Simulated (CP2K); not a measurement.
# One shape, several levels: CH6Si (SiMeH3)

We compute a comparison of 3 runs (MNDO, PM3, IPEA1-xTB) of CH6Si (SiMeH3). 

The calculation is run with CP2K 2026.2.

2 further runs of the same task are left out: 2 set aside as unsound or not needed.

**What is known from experiment.**

Methylsilane is a symmetric rotor whose threefold axis runs along the C–Si bond. A compilation of rotational spectroscopy gives the rotational constant B, perpendicular to that axis, as 10968.96 MHz [5]. The compiled C–Si bond length is 1.867 Å [4], and the compiled electric dipole moment of the gas-phase molecule is 0.735 D [1].

The gas-phase heat of formation from the elements is listed as −8.0 kcal/mol, a compiled experimental value [3]. For breaking one Si–H bond to give CH₃SiH₂ and H, a reference work lists an enthalpy of 374.9 kJ/mol at 298 K [6]; this is an older value, and later work puts it higher. Zero-point energy, only partly offset by thermal terms, places this enthalpy roughly 20 kJ/mol below the static bond energy.

Fragmentation on ionization was studied in the gas phase by electron impact with the retarding potential difference method. The compiled appearance energies are 11.45 ± 0.05 eV for CH₄Si⁺, formed with loss of H₂, 11.80 ± 0.05 eV for CH₅Si⁺, formed with loss of H, and 14.05 ± 0.05 eV for CH₃Si⁺, formed with loss of H₂ and H [2]. Among these three channels, loss of H₂ thus opens first, 0.35 eV below loss of a hydrogen atom. These energies are onsets of ion formation, not adiabatic reaction energies.

Sources

[1] a printed reference work, on gas-phase electric dipole moments of small molecules
[2] a printed reference work, on ionization and appearance potentials of silicon compounds
[3] a printed reference work, on calculated and experimental heats of formation of molecules
[4] a printed reference work, on pi bonding and geometry of small molecules
[5] a printed reference work, on rotational energy levels of symmetric rotor molecules
[6] a printed reference work, on bond dissociation energies of polyatomic molecules

This is context; the session makes no direct comparison.

**1. The system as given**

CH6Si has 8 atoms, charge 0, and is taken as a singlet. As SMILES, `[H][Si]([H])([H])C`. The shape is that of a GFN2-xTB optimisation.

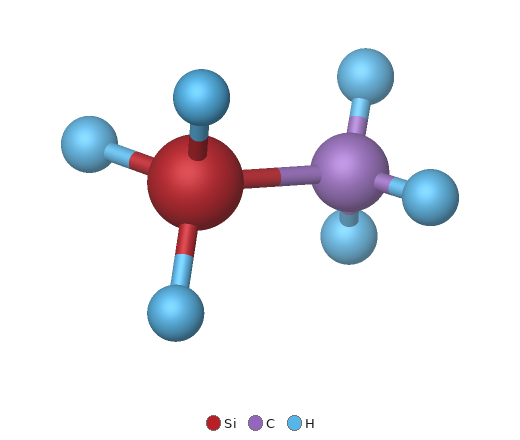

The structure, seen from a chosen angle (silicon red, carbon purple, hydrogen blue).

**2. A single-point energy at MNDO (run 1)**

molecule.xyz

```xyz
8

Si    -0.001940     0.003040    -0.911630
C      0.002260    -0.003450     0.983790
H     -1.007880     0.045000     1.380680
H      0.551160     0.846440     1.380230
H      0.466040    -0.905320     1.373720
H      1.377200    -0.025270    -1.405730
H     -0.667430     1.214970    -1.396360
H     -0.719410    -1.175410    -1.404700
```

gas.inp

```
&GLOBAL
  PROJECT gas
  RUN_TYPE ENERGY
  PRINT_LEVEL MEDIUM
&END GLOBAL

&FORCE_EVAL
  METHOD QUICKSTEP
  &DFT
    CHARGE 0
    MULTIPLICITY 1
    &QS
      METHOD MNDO
      EPS_DEFAULT 1.0E-10
      &SE
        &COULOMB
          CUTOFF [angstrom] 50
          RC_RANGE [angstrom] 0
        &END COULOMB
        &EXCHANGE
          CUTOFF [angstrom] 50
          RC_RANGE [angstrom] 0
        &END EXCHANGE
      &END SE
    &END QS
    &POISSON
      PERIODIC NONE
      POISSON_SOLVER ANALYTIC
    &END POISSON
    &SCF
      SCF_GUESS ATOMIC
      EPS_SCF 1.0E-06
      MAX_SCF 150
      ADDED_MOS 8
      MAX_DIIS 2
      &DIAGONALIZATION
        ALGORITHM STANDARD
      &END DIAGONALIZATION
      &MIXING
        METHOD DIRECT_P_MIXING
        ALPHA 0.4
      &END MIXING
    &END SCF
    &PRINT
      &MOMENTS
        PERIODIC F
        REFERENCE COM
        MAX_MOMENT 1
      &END MOMENTS
      &MO ON
        ENERGIES T
        OCCUPATION_NUMBERS T
        NDIGITS 6
        &EACH
          QS_SCF 0
        &END EACH
        ADD_LAST NUMERIC
      &END MO
      &HIRSHFELD OFF
      &END HIRSHFELD
    &END PRINT
  &END DFT
  &SUBSYS
    &CELL
      ABC [angstrom] 14.4 14.4 14.8
      PERIODIC NONE
    &END CELL
    &TOPOLOGY
      COORD_FILE_NAME molecule.xyz
      COORD_FILE_FORMAT XYZ
      &CENTER_COORDINATES
      &END CENTER_COORDINATES
    &END TOPOLOGY
  &END SUBSYS
&END FORCE_EVAL
```

Command:

```console
OMP_NUM_THREADS=1 cp2k.psmp -i gas.inp > gas.out 2>&1
```

The log of the run:

```text
CP2K| version string:                                       CP2K version 2026.2
[...]
 GLOBAL| Method name                                                        CP2K
[...]
 GLOBAL| Run type                                                         ENERGY
[...]
 *** WARNING in qs_environment.F:2210 :: More added MOs requested than     ***
 *** available. The full set of unoccupied MOs will be used. Use           ***
 *** 'ADDED_MOS -1' to always use all available MOs and to get rid of this ***
[...]
                             - Atoms:                                          8
[...]
                             - Spherical basis functions:                     14
[...]
 Number of electrons:                                                         14
[...]
     1 P_Mix/Diag. 0.40E+00    0.0     0.80781241        -7.3187428964 -7.32E+00
[...]
    20 DIIS/Diag.  0.36E-06    0.0     0.00000073       -11.0511458130 -2.18E-12
  *** SCF run converged in    20 steps ***
  Core-core repulsion energy [eV]:                            514.29731612742535
  Core Hamiltonian energy [eV]:                              -412.91343086297695
  Two-electron integral energy [eV]:                         -804.20171207268561
  Electronic energy [eV]:                                    -815.01428689931981
  Total energy [eV]:                                         -300.71697077189441
  Atomic reference energy [eV]:                               300.44454835288241
  Heat of formation [kcal/mol]:                                -6.28221072184702
[...]
 SE_DIPOLE| Moment [Debye]         -0.00124441       0.00069597      -0.07070804
 SE_DIPOLE| Derivative [a.u.]       0.00000000       0.00000000       0.00000000
 ENERGY| Total FORCE_EVAL ( QS ) energy [hartree]            -11.051145812984437
[...]
```

It took 0.22 s on 1 thread of Arm Neoverse V2, shared host.

**3. A single-point energy at PM3 (run 2)**

run.inp

```
&FORCE_EVAL
  METHOD QUICKSTEP
  &DFT
    CHARGE 0
    MULTIPLICITY 1
    &QS
      METHOD PM3
      EPS_DEFAULT 1.0E-10
      &SE
        &COULOMB
          CUTOFF [angstrom] 50
          RC_RANGE [angstrom] 0
        &END COULOMB
        &EXCHANGE
          CUTOFF [angstrom] 50
          RC_RANGE [angstrom] 0
        &END EXCHANGE
      &END SE
    &END QS
    &POISSON
      PERIODIC NONE
      POISSON_SOLVER ANALYTIC
    &END POISSON
    &SCF
      SCF_GUESS ATOMIC
      EPS_SCF 1.0E-05
      MAX_SCF 50
      &OT ON
        MINIMIZER DIIS
        PRECONDITIONER FULL_ALL
      &END OT
      &OUTER_SCF
        EPS_SCF 1.0E-05
        MAX_SCF 5
      &END OUTER_SCF
    &END SCF
    &PRINT
      &MOMENTS
        PERIODIC F
        REFERENCE COM
        MAX_MOMENT 1
      &END MOMENTS
      &MO_CUBES
        NLUMO 5
        NHOMO -1
        WRITE_CUBE F
      &END MO_CUBES
      &HIRSHFELD OFF
      &END HIRSHFELD
    &END PRINT
  &END DFT
  &SUBSYS
    &CELL
      ABC [angstrom] 10.4 10.4 10.8
      PERIODIC NONE
    &END CELL
    &COORD
      Si    -0.001940     0.003040    -0.911630
      C      0.002260    -0.003450     0.983790
      H     -1.007880     0.045000     1.380680
      H      0.551160     0.846440     1.380230
      H      0.466040    -0.905320     1.373720
      H      1.377200    -0.025270    -1.405730
      H     -0.667430     1.214970    -1.396360
      H     -0.719410    -1.175410    -1.404700
    &END COORD
    &TOPOLOGY
      &CENTER_COORDINATES
      &END CENTER_COORDINATES
    &END TOPOLOGY
  &END SUBSYS
&END FORCE_EVAL

&GLOBAL
  PROJECT run
  RUN_TYPE ENERGY
  PRINT_LEVEL MEDIUM
&END GLOBAL
```

Command:

```console
OMP_NUM_THREADS=1 cp2k.psmp run.inp > run.out
```

The log of the run:

```text
CP2K| version string:                                       CP2K version 2026.2
[...]
 GLOBAL| Method name                                                        CP2K
[...]
 GLOBAL| Run type                                                         ENERGY
[...]
                             - Atoms:                                          8
[...]
                             - Spherical basis functions:                     14
[...]
 Number of electrons:                                                         14
[...]
     1 OT DIIS     0.15E+00    0.0     0.44427518        -7.7675258210 -7.77E+00
[...]
     3 OT DIIS     0.15E+00    0.0     0.00000621       -10.4104258882 -2.30E-08
  *** SCF run converged in     3 steps ***
  Core-core repulsion energy [eV]:                            472.21109711632965
  Core Hamiltonian energy [eV]:                              -393.01206185657389
  Two-electron integral energy [eV]:                         -724.96226042726516
  Electronic energy [eV]:                                    -755.49319207020653
  Total energy [eV]:                                         -283.28209495387676
  Atomic reference energy [eV]:                               283.12492135288238
  Heat of formation [kcal/mol]:                                -3.62450963081306
[...]
 SE_DIPOLE| Moment [Debye]         -0.00111457       0.00128392      -0.34222077
 SE_DIPOLE| Derivative [a.u.]       0.00000000       0.00000000       0.00000000
 *** WARNING in qs_scf_post_se.F:140 :: Printing of MO cube files not ***
 *** implemented for Semi-Empirical method.                           ***
 ENERGY| Total FORCE_EVAL ( QS ) energy [hartree]            -10.410425888193958
[...]
```

Wall time 0.5 s (1 thread of Arm Neoverse V2, shared host).

**4. Energy and gradient at IPEA1-xTB (run 3)**

job.py

```python
import numpy as np
from ase import Atoms
from ase.calculators.cp2k import CP2K

atoms = Atoms(['Si', 'C', 'H', 'H', 'H', 'H', 'H', 'H'],
              positions=[(-0.001940, 0.003040, -0.911630),
                         (0.002260, -0.003450, 0.983790),
                         (-1.007880, 0.045000, 1.380680),
                         (0.551160, 0.846440, 1.380230),
                         (0.466040, -0.905320, 1.373720),
                         (1.377200, -0.025270, -1.405730),
                         (-0.667430, 1.214970, -1.396360),
                         (-0.719410, -1.175410, -1.404700)])
atoms.set_cell([18.4, 18.4, 18.8])
atoms.center()
inp = """
&FORCE_EVAL
  METHOD QUICKSTEP
  &DFT
    CHARGE 0
    MULTIPLICITY 1
    &QS
      METHOD XTB
      EPS_DEFAULT 1.0E-10
      &XTB
        GFN_TYPE TBLITE
        &TBLITE
          METHOD IPEA1
        &END TBLITE
        CHECK_ATOMIC_CHARGES F
      &END XTB
    &END QS
    &POISSON
      PERIODIC NONE
      POISSON_SOLVER ANALYTIC
    &END POISSON
    &SCF
      SCF_GUESS ATOMIC
      EPS_SCF 1.0E-06
      MAX_SCF 150
      ADDED_MOS 4
      &DIAGONALIZATION
        ALGORITHM STANDARD
      &END DIAGONALIZATION
      &MIXING
        METHOD DIRECT_P_MIXING
        ALPHA 0.4
      &END MIXING
      &SMEAR ON
        METHOD FERMI_DIRAC
        ELECTRONIC_TEMPERATURE [K] 300
      &END SMEAR
    &END SCF
    &PRINT
      &MOMENTS
        PERIODIC F
        REFERENCE COM
        MAX_MOMENT 1
      &END MOMENTS
      &MO ON
        ENERGIES T
        OCCUPATION_NUMBERS T
        NDIGITS 6
        &EACH
          QS_SCF 0
        &END EACH
        ADD_LAST NUMERIC
      &END MO
      &HIRSHFELD OFF
      &END HIRSHFELD
    &END PRINT
  &END DFT
  &SUBSYS
  &END SUBSYS
&END FORCE_EVAL
"""
cp2k = CP2K(command="cp2k.psmp -s", label="mol", inp=inp, basis_set=None, basis_set_file=None, potential_file=None, pseudo_potential=None, xc=None, cutoff=None, max_scf=None, charge=None, uks=False,
            force_eval_method=None, print_level="LOW", poisson_solver=None, stress_tensor=False)
atoms.calc = cp2k
print("E / eV:", round(atoms.get_potential_energy(), 6))
forces = atoms.get_forces()
print(np.array2string(forces, precision=5, suppress_small=True))
print("largest force / (eV/A): %.4f" % np.linalg.norm(forces, axis=1).max())
```

Command:

```console
OMP_NUM_THREADS=1 python job.py
```

The log of the run:

```text
E / eV: -209.163542
[[-0.00093  0.00349 -0.64812]
 [ 0.00328  0.01075 -1.18856]
 [-0.43306  0.01334  0.42499]
 [ 0.23247  0.35488  0.42046]
 [ 0.19819 -0.38056  0.42347]
 [-0.67642  0.01236  0.19179]
 [ 0.32697 -0.59065  0.18556]
 [ 0.3495   0.5764   0.19041]]
largest force / (eV/A): 1.1886
```

mol.out:

```text
CP2K| version string:                                       CP2K version 2026.2
 CP2K| Input file name                                                   mol.inp

[... 22 lines left out ...]
 *** WARNING in qs_kind_types.F:2330 :: Information provided in the input ***
[... 76 lines left out ...]
  Repulsive potential energy:                                   0.12310267616462
[... 4 lines left out ...]
  Electronic entropic energy:                                  -0.00000000000000
[... 5 lines left out ...]
 TB_DIPOLE| Dipole type                                             non-periodic
[... 3 lines left out ...]
 TB_DIPOLE| Derivative [a.u.]       0.00000000       0.00000000       0.00000000
[... 39 lines left out ...]
 -------------------------------------------------------------------------------
```

Wall time 0.72 s (1 thread of Arm Neoverse V2, shared host).

**5. The series**

```csv
run,level,SCF convergence threshold,iteration cap,energy (Eh),dipole moment (D),HOMO energy (eV),LUMO energy (eV),wall time
1,MNDO,1e-06,150,-11.051146,0.07,-11.21,2.18,0.22 s
2,PM3,1e-05,50,-10.410426,0.34,–,–,0.5 s
3,IPEA1-xTB,1e-06,150,-7.686619,1.02,-12.37,-6.11,0.72 s
```

**6. What came out**

```
                                        quantity        value
                             run 3: total energy  -7.68662 Eh
run 3: dipole moment (from atomic charges alone)       1.02 D
                              run 3: HOMO energy    -12.37 eV
                              run 3: LUMO energy     -6.11 eV
                            run 3: HOMO–LUMO gap      6.25 eV
```

**Reading.** The dipole moment (its size) runs from 0.07 D (MNDO) to 1.02 D (IPEA1-xTB). Some of these are taken from atomic charges alone. Force-field and semi-empirical energies have zeros of their own, so their totals don't compare. All runs together took 1.4 s, the longest 0.72 s.
